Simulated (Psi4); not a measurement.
**F2 (fluorine) at M06-L/pcseg-0 (sweep point 1)**

Aim: the vertical singlet–triplet gap of F2 (fluorine) at M06-L/pcseg-0 (sweep point 1), from 2 runs. Input form: a Python script.

Program for the calculation: Psi4 1.11.

**What is known from experiment.**

The values below, for gaseous F₂ in its electronic ground state, are compiled in reference works and serve as a guide rather than as fine tests. The bond dissociation energy is given as 37.8 kcal/mol at 298 K [1], 156 kJ/mol [3] and 1.66 eV [2]. The last exceeds the usual zero-kelvin value of 1.60 eV by about the zero-point energy. A static calculation without spin–orbit coupling gives a well deeper than the zero-kelvin dissociation energy by about 0.09 eV: some 0.06 eV is zero-point energy, and 0.03 eV comes from the spin–orbit lowering of the two separated atoms. The dissociation enthalpy at 298 K lies about 0.04 eV above the zero-kelvin value.

The equilibrium bond length is 1.4119 Å from Raman spectroscopy [4], also listed as 1.41 Å [2]. An old value of 1.435 Å [5] is too long. The rotational constant, 0.89 cm⁻¹ [9], agrees with the shorter distance; the longer one would give about 0.86 cm⁻¹.

For the stretching vibration, the harmonic constant is 916.6 cm⁻¹ [2], and this is the number to set beside a harmonic calculation. An older value of 892 cm⁻¹ [8] lies near the observed fundamental, which anharmonicity places some 20 cm⁻¹ below the harmonic constant.

The first ionisation energy is 15.686 eV [2] or, rounded, 15.7 eV [6]; an old value of 15.83 eV [7] is high against the usual 15.7 eV. The electron affinity is 2.96 eV [10], an older value slightly below the usual 3.0–3.1 eV. It is to be compared with a calculation in which the anion is relaxed to its own, much longer bond length. The polarizability volume is 1.3 Å³ [11], a rounded older value.

Sources

[1] a printed reference work, on bond dissociation energies of gaseous molecules
[2] a printed reference work, on atomic polarizabilities and spectroscopic constants of diatomic molecules
[3] a printed reference work, on preparation and properties of halogen fluorides
[4] a printed reference work, on bond lengths and angles of gas-phase inorganic molecules
[5] a printed reference work, on semiempirical orbital calculations compared with observed diatomic molecules
[6] a printed reference work, on Hartree-Fock wave functions of diatomic molecules
[7] a printed reference work, on ionisation energies of atoms and small molecules
[8] a printed reference work, on real-space finite-difference calculations of diatomic molecules
[9] a printed reference work, on rotational energy levels and spectroscopy of linear molecules
[10] a printed reference work, on molecular dipole moments, polarizabilities and electron affinities
[11] a printed reference work, on intermolecular forces, dipole moments and molecular polarizabilities

This is context; the session makes no direct comparison.

### Step 1. Starting point

F2 has 2 atoms, charge 0, and is taken as a singlet. SMILES: `FF`. Geometry: relaxed at PBE0-D4/def2-TZVP.

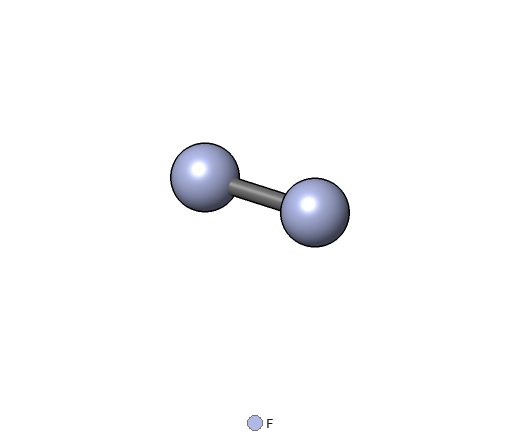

The structure, seen from a chosen angle (fluorine light blue).

### Step 2. A single-point energy at M06-L/pcseg-0 (sweep point 1)

run.py reads:

```python
import psi4

psi4.set_memory('1600 MB')
psi4.set_num_threads(1)
psi4.set_output_file('f2.out', False)

geom = psi4.geometry("""
0 1
F     -0.583900     0.212400    -0.295000
F      0.583900    -0.212400     0.295000
symmetry c1
""")

psi4.set_options({
    'basis': 'pcseg-0',
    'reference': 'rks',
    'puream': True,
    'scf_type': 'pk',
    'dft_radial_points': 99,
    'dft_spherical_points': 590,
})

e_tot, wfn = psi4.energy("m06-l", return_wfn=True)
print(f'total energy {e_tot:.8f} hartree = {e_tot * 27.211386:.5f} eV')
```

On the command line:

```bash
python run.py
```

f2.out, shortened:

```text
[...]
  Running in c1 symmetry.
[...]
  Nuclear repulsion =   31.159450748216873
[...]
  Multiplicity = 1
[...]
  Nalpha       = 9
  Nbeta        = 9
[...]
    Number of basis functions: 18
[...]
   @RKS iter   1:  -198.89451499621941   -2.08844e-01   5.83139e-03 DIIS/ADIIS
[...]
   @RKS iter   5:  -198.89926088976685   -2.69237e-08   2.33663e-07 DIIS
[...]
    Orbital Energies [Eh]
    ---------------------
    Doubly Occupied:
       1A    -24.598578     2A    -24.598382     3A     -1.312905
       4A     -1.041313     5A     -0.558370     6A     -0.478045
       7A     -0.478045     8A     -0.336311     9A     -0.336311
[...]
  @RKS Final Energy:  -198.89926088976685
   => Energetics <=
    Nuclear Repulsion Energy =             31.1594507482168730
    One-Electron Energy =                -339.2116987211996957
    Two-Electron Energy =                 129.8482052001981799
    DFT Exchange-Correlation Energy =     -20.6952181169822431
    Empirical Dispersion Energy =           0.0000000000000000
    VV10 Nonlocal Energy =                  0.0000000000000000
    Total Energy =                       -198.8992608897668504
[...]
 Multipole Moments:
 ------------------------------------------------------------------------------------
     Multipole            Electronic (a.u.)      Nuclear  (a.u.)        Total (a.u.)
 ------------------------------------------------------------------------------------
 L = 1.  Multiply by 2.5417464519 to convert [e a0] to [Debye]
 Dipole X            :         -0.0000000            0.0000000           -0.0000000
 Dipole Y            :         -0.0000000            0.0000000           -0.0000000
 Dipole Z            :         -0.0000000            0.0000000           -0.0000000
 Magnitude           :                                                    0.0000000
[...]
```

Standard output:

```text
total energy -198.89926089 hartree = -5412.32456 eV
```

Run time: 2.1 s. Hardware: 1 thread of Intel Xeon 6975P-C (Granite Rapids), shared host; peak memory 0.33 GiB.

### Step 3. The triplet

run.py reads:

```python
import psi4

psi4.set_memory('1600 MB')
psi4.set_num_threads(1)
psi4.set_output_file('f2.out', False)

molecule = psi4.geometry("""
0 3
F     -0.583900     0.212400    -0.295000
F      0.583900    -0.212400     0.295000
symmetry c1
""")

psi4.set_options({
    'reference': 'uks',
    'puream': True,
    'scf_type': 'pk',
    'dft_radial_points': 99,
    'dft_spherical_points': 590,
    'maxiter': 150,
})

e_tot = psi4.energy("m06-l/pcseg-0")
print(f'm06-l/pcseg-0 energy: {e_tot:.10f} Eh')
```

On the command line:

```bash
python run.py
```

f2.out:

```text
[...]
  Running in c1 symmetry.
[...]
  Nuclear repulsion =   31.159450748216873
[...]
  Multiplicity = 3
[...]
  Nalpha       = 10
  Nbeta        = 8
[...]
    Number of basis functions: 18
[...]
   @UKS iter   1:  -198.76853618315047   -8.28651e-02   7.96283e-03 ADIIS/DIIS
[...]
   @UKS iter   6:  -198.77600992221215   -2.28493e-09   2.19449e-07 DIIS
[...]
   @S^2 Observed:                2.003671675E+00
[...]
    Orbital Energies [Eh]
    ---------------------
    Alpha Occupied:
       1A    -24.568959     2A    -24.568745     3A     -1.328967
       4A     -1.078318     5A     -0.580553     6A     -0.523521
       7A     -0.479246     8A     -0.390211     9A     -0.342942
      10A     -0.195566
    Alpha Virtual:
      11A      1.102790    12A      1.285992    13A      1.582791
      14A      1.623222    15A      1.828190    16A      1.866720
      17A      1.966718    18A      2.052315
    Beta Occupied:
[...]
  @UKS Final Energy:  -198.77600992221215
   => Energetics <=
    Nuclear Repulsion Energy =             31.1594507482168730
    One-Electron Energy =                -339.4774794704674150
    Two-Electron Energy =                 130.3085428221714039
    DFT Exchange-Correlation Energy =     -20.7665240221330443
    Empirical Dispersion Energy =           0.0000000000000000
    VV10 Nonlocal Energy =                  0.0000000000000000
    Total Energy =                       -198.7760099222121539
[...]
 Multipole Moments:
 ------------------------------------------------------------------------------------
     Multipole            Electronic (a.u.)      Nuclear  (a.u.)        Total (a.u.)
 ------------------------------------------------------------------------------------
 L = 1.  Multiply by 2.5417464519 to convert [e a0] to [Debye]
 Dipole X            :         -0.0000000            0.0000000           -0.0000000
 Dipole Y            :          0.0000000            0.0000000            0.0000000
 Dipole Z            :         -0.0000000            0.0000000           -0.0000000
 Magnitude           :                                                    0.0000000
[...]
```

The script printed:

```text
m06-l/pcseg-0 energy: -198.7760099222 Eh
```

Run time: 2.6 s. Hardware: 1 thread of Intel Xeon 6975P-C (Granite Rapids), shared host; peak memory 0.33 GiB.

### Step 4. Outcome

Level: M06-L/pcseg-0 (sweep point 1).

| quantity | value |
| --- | --- |
| singlet: total energy | -198.89926 Eh |
| singlet: dipole moment | 0.00 D |
| singlet: HOMO energy | -9.15 eV |
| singlet: LUMO energy | -4.36 eV |
| singlet: HOMO–LUMO gap | 4.80 eV |
| triplet: total energy | -198.77601 Eh |
| triplet: dipole moment | 0.00 D |
| triplet: HOMO energy (highest over α and β) | -5.32 eV |
| triplet: ⟨S²⟩ | 2.004 |
| vertical energy of the triplet above the singlet | 3.354 eV |

In words: At this shape the triplet lies 3.35 eV (77 kcal/mol) above the singlet.
